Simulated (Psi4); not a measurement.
# SiF2 (SMILES F[Si]F), step by step, part 2 of 2

Psi4 1.11. The steps go on from the part before.

## 4. The doublet cation: a geometry optimisation at U-wB97X-D/def2-SVPD (density fitting) (run 3)

The input, job.inp:

```
memory 1600 mb

molecule {
  1 2
  F      0.176752     1.271949     0.237904
  Si    -0.612606    -0.047783    -0.339925
  F      0.444222    -1.223511     0.106665
  symmetry c1
}

set globals {
  basis def2-SVPD
  reference uks
  geom_maxiter 50
}

optimize("wb97x-d")
```

Started as:

```sh
$ psi4 -n 1 job.inp job.out
```

job.out, shortened:

```text
[...]
  Running in c1 symmetry.
[...]
  Nuclear repulsion =   98.231329488674035
[...]
  Multiplicity = 2
[...]
  Nalpha       = 16
  Nbeta        = 15
[...]
    Number of basis functions: 70
[...]
   @DF-UKS iter   1:  -488.42501937557643   -1.84919e-01   7.47555e-03 DIIS/ADIIS
[...]
   @DF-UKS iter   7:  -488.56409589775444   -2.55795e-12   3.90054e-09 DIIS
[...]
   @S^2 Observed:                7.520251454E-01
[...]
  @DF-UKS Final Energy:  -488.56409589775444
   => Energetics <=
    Nuclear Repulsion Energy =            100.7141342965115740
    One-Electron Energy =                -869.5038385190899817
    Two-Electron Energy =                 310.1119942931655373
    DFT Exchange-Correlation Energy =     -29.8862064945091035
    Empirical Dispersion Energy =          -0.0001794738324624
    VV10 Nonlocal Energy =                  0.0000000000000000
    Total Energy =                       -488.5640958977544415
[...]
 Multipole Moments:
 ------------------------------------------------------------------------------------
     Multipole            Electronic (a.u.)      Nuclear  (a.u.)        Total (a.u.)
 ------------------------------------------------------------------------------------
 L = 1.  Multiply by 2.5417464519 to convert [e a0] to [Debye]
 Dipole X            :          0.0000000           -0.0000000            0.0000000
 Dipole Y            :          0.0000000           -0.0000000            0.0000000
 Dipole Z            :         -0.6055199           -0.6463296           -1.2518495
 Magnitude           :                                                    1.2518495
[...]
  -Total Gradient:
     Atom            X                  Y                   Z
    ------   -----------------  -----------------  -----------------
       1       -0.000000000004     0.000028063844     0.000235969234
       2        0.000000000007    -0.000000000288     0.000127682978
       3       -0.000000000003    -0.000028063511     0.000235969668
[...]
    Final optimized geometry and variables:
    Molecular point group: c1
    Full point group: C2v
    Geometry (in Angstrom), charge = 1, multiplicity = 2:
    F            0.000000000000    -1.354602640031     0.337276818515
    SI          -0.000000000000    -0.000000000460    -0.458071831883
    F            0.000000000000     1.354602640709     0.337276820463
    Psi4 run time: 0:00:17.79
[...]
```

On the terminal:

```text
Optimizer: Optimization complete!
```

It took 19 s on 1 thread of Intel Xeon 6975P-C (Granite Rapids), shared host; peak memory 0.38 GiB.

The path in brief:

| step | energy from the first frame kept (eV) | largest force (eV/Å) |
| --- | --- | --- |
| 0 | 0.0000 | 4.1437 |
| 1 | -0.3567 | 1.4715 |
| 2 | -0.4103 | 0.3087 |
| 3 | -0.4138 | 0.0399 |
| 4 | -0.4142 | 0.0177 |
| 5 | -0.4143 | 0.0122 |

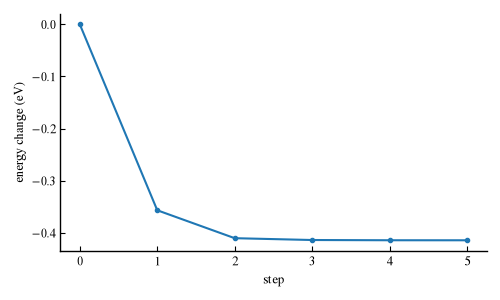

Energy along the run.

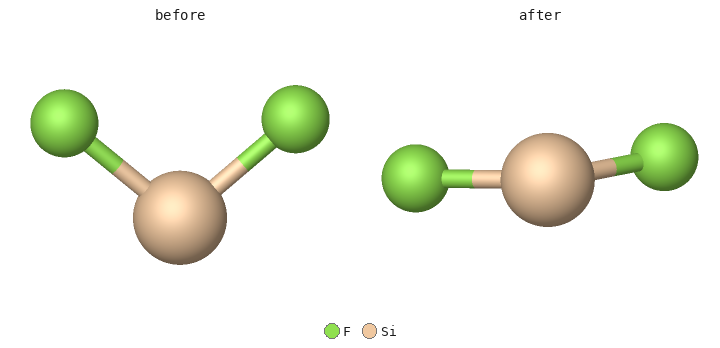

Before and after, at one scale.

After the run. Bond lengths: F1–Si2 1.571 Å, Si2–F3 1.571 Å. Angles: F1–Si2–F3 119.2°.

## 5. The doublet anion: a single-point energy at U-wB97X-D/def2-SVPD (density fitting) (run 4)

The input, job.in:

```
memory 1600 mb

molecule geom {
  -1 2
  F
  Si 1 1.642761
  F 2 1.642761 1 99.80084
  units angstrom
  symmetry c1
}

set globals {
  basis def2-SVPD
  reference uks
}

energy_value, wavefunction = energy('wb97x-d', return_wfn=True)
print_variables()
```

Started as:

```sh
$ psi4 -i job.in -o job.out -n 1
```

job.out:

```text
[...]
  Running in c1 symmetry.
[...]
  Nuclear repulsion =   98.231347669562581
[...]
  Multiplicity = 2
[...]
  Nalpha       = 17
  Nbeta        = 16
[...]
    Number of basis functions: 70
[...]
   @DF-UKS iter   1:  -488.84970912045287   -6.09608e-01   8.10402e-03 DIIS/ADIIS
[...]
   @DF-UKS iter   8:  -488.97421492996591   -7.30965e-08   6.42795e-07 DIIS
[...]
   @S^2 Observed:                7.576471892E-01
[...]
    Orbital Energies [Eh]
    ---------------------
    Alpha Occupied:
       1A    -66.069097     2A    -24.587823     3A    -24.587806
       4A     -5.191626     5A     -3.541661     6A     -3.539387
       7A     -3.537822     8A     -1.052953     9A     -1.032972
      10A     -0.421901    11A     -0.354826    12A     -0.327493
      13A     -0.326959    14A     -0.300678    15A     -0.281161
      16A     -0.140486    17A      0.011803
    Alpha Virtual:
      18A      0.259893    19A      0.282178    20A      0.296083
      21A      0.330579    22A      0.332505    23A      0.388023
      24A      0.395863    25A      0.399787    26A      0.419056
[...]
  @DF-UKS Final Energy:  -488.97421492996591
   => Energetics <=
    Nuclear Repulsion Energy =             98.2313476695625809
    One-Electron Energy =                -883.2487738597897078
    Two-Electron Energy =                 326.2118094994266926
    DFT Exchange-Correlation Energy =     -30.1684599823233590
    Empirical Dispersion Energy =          -0.0001382568421426
    VV10 Nonlocal Energy =                  0.0000000000000000
    Total Energy =                       -488.9742149299659104
[...]
 Multipole Moments:
 ------------------------------------------------------------------------------------
     Multipole            Electronic (a.u.)      Nuclear  (a.u.)        Total (a.u.)
 ------------------------------------------------------------------------------------
 L = 1.  Multiply by 2.5417464519 to convert [e a0] to [Debye]
 Dipole X            :         -0.0000000            0.0000000           -0.0000000
 Dipole Y            :         -0.0000000           -0.0000000           -0.0000000
 Dipole Z            :         -1.6342947            0.8598770           -0.7744177
 Magnitude           :                                                    0.7744177
[...]
```

Run time: 3.9 s. Hardware: 1 thread of Intel Xeon 6975P-C (Granite Rapids), shared host; peak memory 0.35 GiB.

## 6. The doublet anion: a geometry optimisation at U-wB97X-D/def2-SVPD (density fitting) (run 5)

The input, f2si.xyz:

```xyz
3
F2Si
F      0.176752     1.271949     0.237904
Si    -0.612606    -0.047783    -0.339925
F      0.444222    -1.223511     0.106665
```

The input, run.py:

```python
import psi4

psi4.set_memory(1600000000)
psi4.set_num_threads(1)
psi4.set_output_file('f2si.out', False)

with open('f2si.xyz') as f:
    atoms = ''.join(f.readlines()[2:])
m = psi4.geometry('-1 2\n' + atoms + 'symmetry c1')

options = {'reference': 'uks', 'geom_maxiter': 50}
psi4.set_options(options)

energy_value, wavefunction = psi4.optimize('wb97x-d/def2-SVPD', molecule=m, return_wfn=True)
print(f'total energy {energy_value:.8f} hartree = {energy_value * 27.211386:.5f} eV')
print(m.to_string(dtype='xyz', units='Angstrom'))
```

Started as:

```sh
$ python run.py
```

f2si.out, shortened:

```text
[...]
  Running in c1 symmetry.
[...]
  Nuclear repulsion =   98.231329488674035
[...]
  Multiplicity = 2
[...]
  Nalpha       = 17
  Nbeta        = 16
[...]
    Number of basis functions: 70
[...]
   @DF-UKS iter   1:  -488.84970916740281   -6.09608e-01   8.10402e-03 DIIS/ADIIS
[...]
   @DF-UKS iter   7:  -488.98209266502181   -1.76215e-12   2.92605e-09 DIIS
[...]
   @S^2 Observed:                7.570988149E-01
[...]
  @DF-UKS Final Energy:  -488.98209266502181
   => Energetics <=
    Nuclear Repulsion Energy =             93.3642293772578000
    One-Electron Energy =                -873.7872113898006319
    Two-Electron Energy =                 321.5676235900683650
    DFT Exchange-Correlation Energy =     -30.1265760051974922
    Empirical Dispersion Energy =          -0.0001582373498272
    VV10 Nonlocal Energy =                  0.0000000000000000
    Total Energy =                       -488.9820926650218098
[...]
 Multipole Moments:
 ------------------------------------------------------------------------------------
     Multipole            Electronic (a.u.)      Nuclear  (a.u.)        Total (a.u.)
 ------------------------------------------------------------------------------------
 L = 1.  Multiply by 2.5417464519 to convert [e a0] to [Debye]
 Dipole X            :          1.3649483           -0.9451991            0.4197492
 Dipole Y            :          0.0935392           -0.0647740            0.0287652
 Dipole Z            :          0.0000000           -0.0000000            0.0000000
 Magnitude           :                                                    0.4207337
[...]
  -Total Gradient:
     Atom            X                  Y                   Z
    ------   -----------------  -----------------  -----------------
       1       -0.000118142642    -0.000150446468     0.000000000000
       2        0.000251334967     0.000017221621    -0.000000000000
       3       -0.000137563950     0.000132925524    -0.000000000000
[...]
    Final optimized geometry and variables:
    Molecular point group: c1
    Full point group: Cs
    Geometry (in Angstrom), charge = -1, multiplicity = 2:
    F            0.405126005005     1.319541141566     0.000000000000
    SI          -0.669888964726    -0.045907150275    -0.000000000000
    F            0.581348184010    -1.251938566777     0.000000000000
[...]
```

On the terminal:

```text
Optimizer: Optimization complete!
total energy -488.98209267 hartree = -13305.88047 eV
3
-1 2 F2Si
F                     0.405126005005     1.319541141566     0.000000000000
Si                   -0.669888964726    -0.045907150275     0.000000000000
F                     0.581348184010    -1.251938566777     0.000000000000
```

Run time: 15 s. Hardware: 1 thread of Intel Xeon 6975P-C (Granite Rapids), shared host; peak memory 0.39 GiB.

Step by step:

| step | energy from the first frame kept (eV) | largest force (eV/Å) |
| --- | --- | --- |
| 0 | 0.0000 | 3.2230 |
| 1 | -0.1756 | 1.2574 |
| 2 | -0.2126 | 0.2424 |
| 3 | -0.2143 | 0.0551 |
| 4 | -0.2144 | 0.0130 |

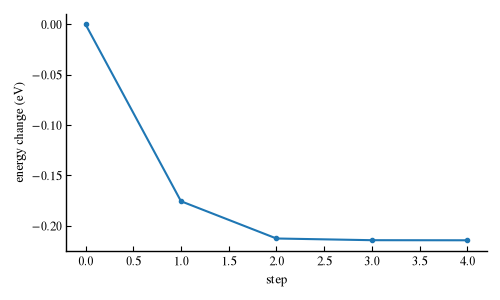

Energy along the run.

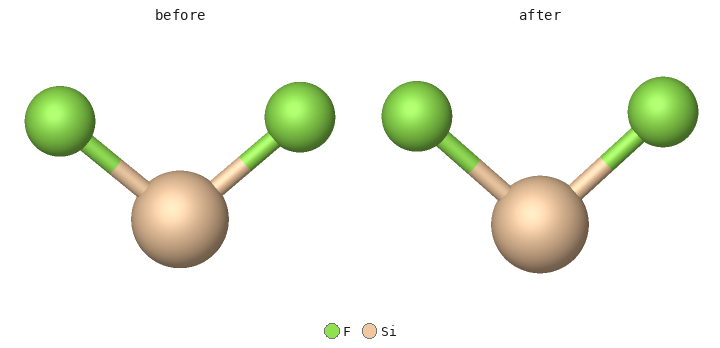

Before and after, at one scale.

After the run. Bond lengths: F1–Si2 1.738 Å, Si2–F3 1.738 Å. Angles: F1–Si2–F3 95.7°.

## 7. Outcome

The summary covers parts 1 to 2.

```
                                                               quantity          value
                      run 1, wB97X-D/def2-SVPD: total energy at the end  -488.96764 Eh
                                run 1, wB97X-D/def2-SVPD: dipole moment         1.50 D
                                  run 1, wB97X-D/def2-SVPD: HOMO energy      -10.55 eV
                                  run 1, wB97X-D/def2-SVPD: LUMO energy       -0.64 eV
                                run 1, wB97X-D/def2-SVPD: HOMO–LUMO gap        9.91 eV
                            run 1, wB97X-D/def2-SVPD: dispersion energy   -0.36 kJ/mol
                                    doublet cation, run 2: total energy  -488.54887 Eh
              doublet cation, run 2: HOMO energy (highest over α and β)      -19.93 eV
               doublet cation, run 2: LUMO energy (lowest over α and β)      -12.33 eV
                               doublet cation, run 2: dispersion energy   -0.36 kJ/mol
                                            doublet cation, run 2: ⟨S²⟩          0.753
                         doublet cation, run 3: total energy at the end  -488.56410 Eh
              doublet cation, run 3: HOMO energy (highest over α and β)      -19.17 eV
               doublet cation, run 3: LUMO energy (lowest over α and β)      -11.44 eV
                               doublet cation, run 3: dispersion energy   -0.47 kJ/mol
                                            doublet cation, run 3: ⟨S²⟩          0.752
                                     doublet anion, run 4: total energy  -488.97421 Eh
               doublet anion, run 4: HOMO energy (highest over α and β)        0.32 eV
                doublet anion, run 4: LUMO energy (lowest over α and β)        6.67 eV
                                doublet anion, run 4: dispersion energy   -0.36 kJ/mol
                                             doublet anion, run 4: ⟨S²⟩          0.758
                          doublet anion, run 5: total energy at the end  -488.98209 Eh
               doublet anion, run 5: HOMO energy (highest over α and β)       -0.11 eV
                doublet anion, run 5: LUMO energy (lowest over α and β)        6.30 eV
                                doublet anion, run 5: dispersion energy   -0.42 kJ/mol
                                             doublet anion, run 5: ⟨S²⟩          0.757
 adiabatic electron affinity (to the doublet anion, no zero-point term)       0.393 eV
adiabatic ionisation energy (to the doublet cation, no zero-point term)      10.981 eV
```

What this shows: The adiabatic electron affinity (to the doublet anion, no zero-point term) is 0.39 eV (9.1 kcal/mol). The adiabatic ionisation energy (to the doublet cation, no zero-point term) is 10.98 eV (253 kcal/mol). The optimisation (run 1, wB97X-D/def2-SVPD) took 4 steps and changed the energy by -0.055 eV. The optimisation (doublet cation, run 3) took 6 steps and changed the energy by -0.414 eV. The HOMO (doublet anion, run 4) lies at positive energy, 0.32 eV; only total energies tell whether the electron is bound. The optimisation (doublet anion, run 5) took 5 steps and changed the energy by -0.214 eV.
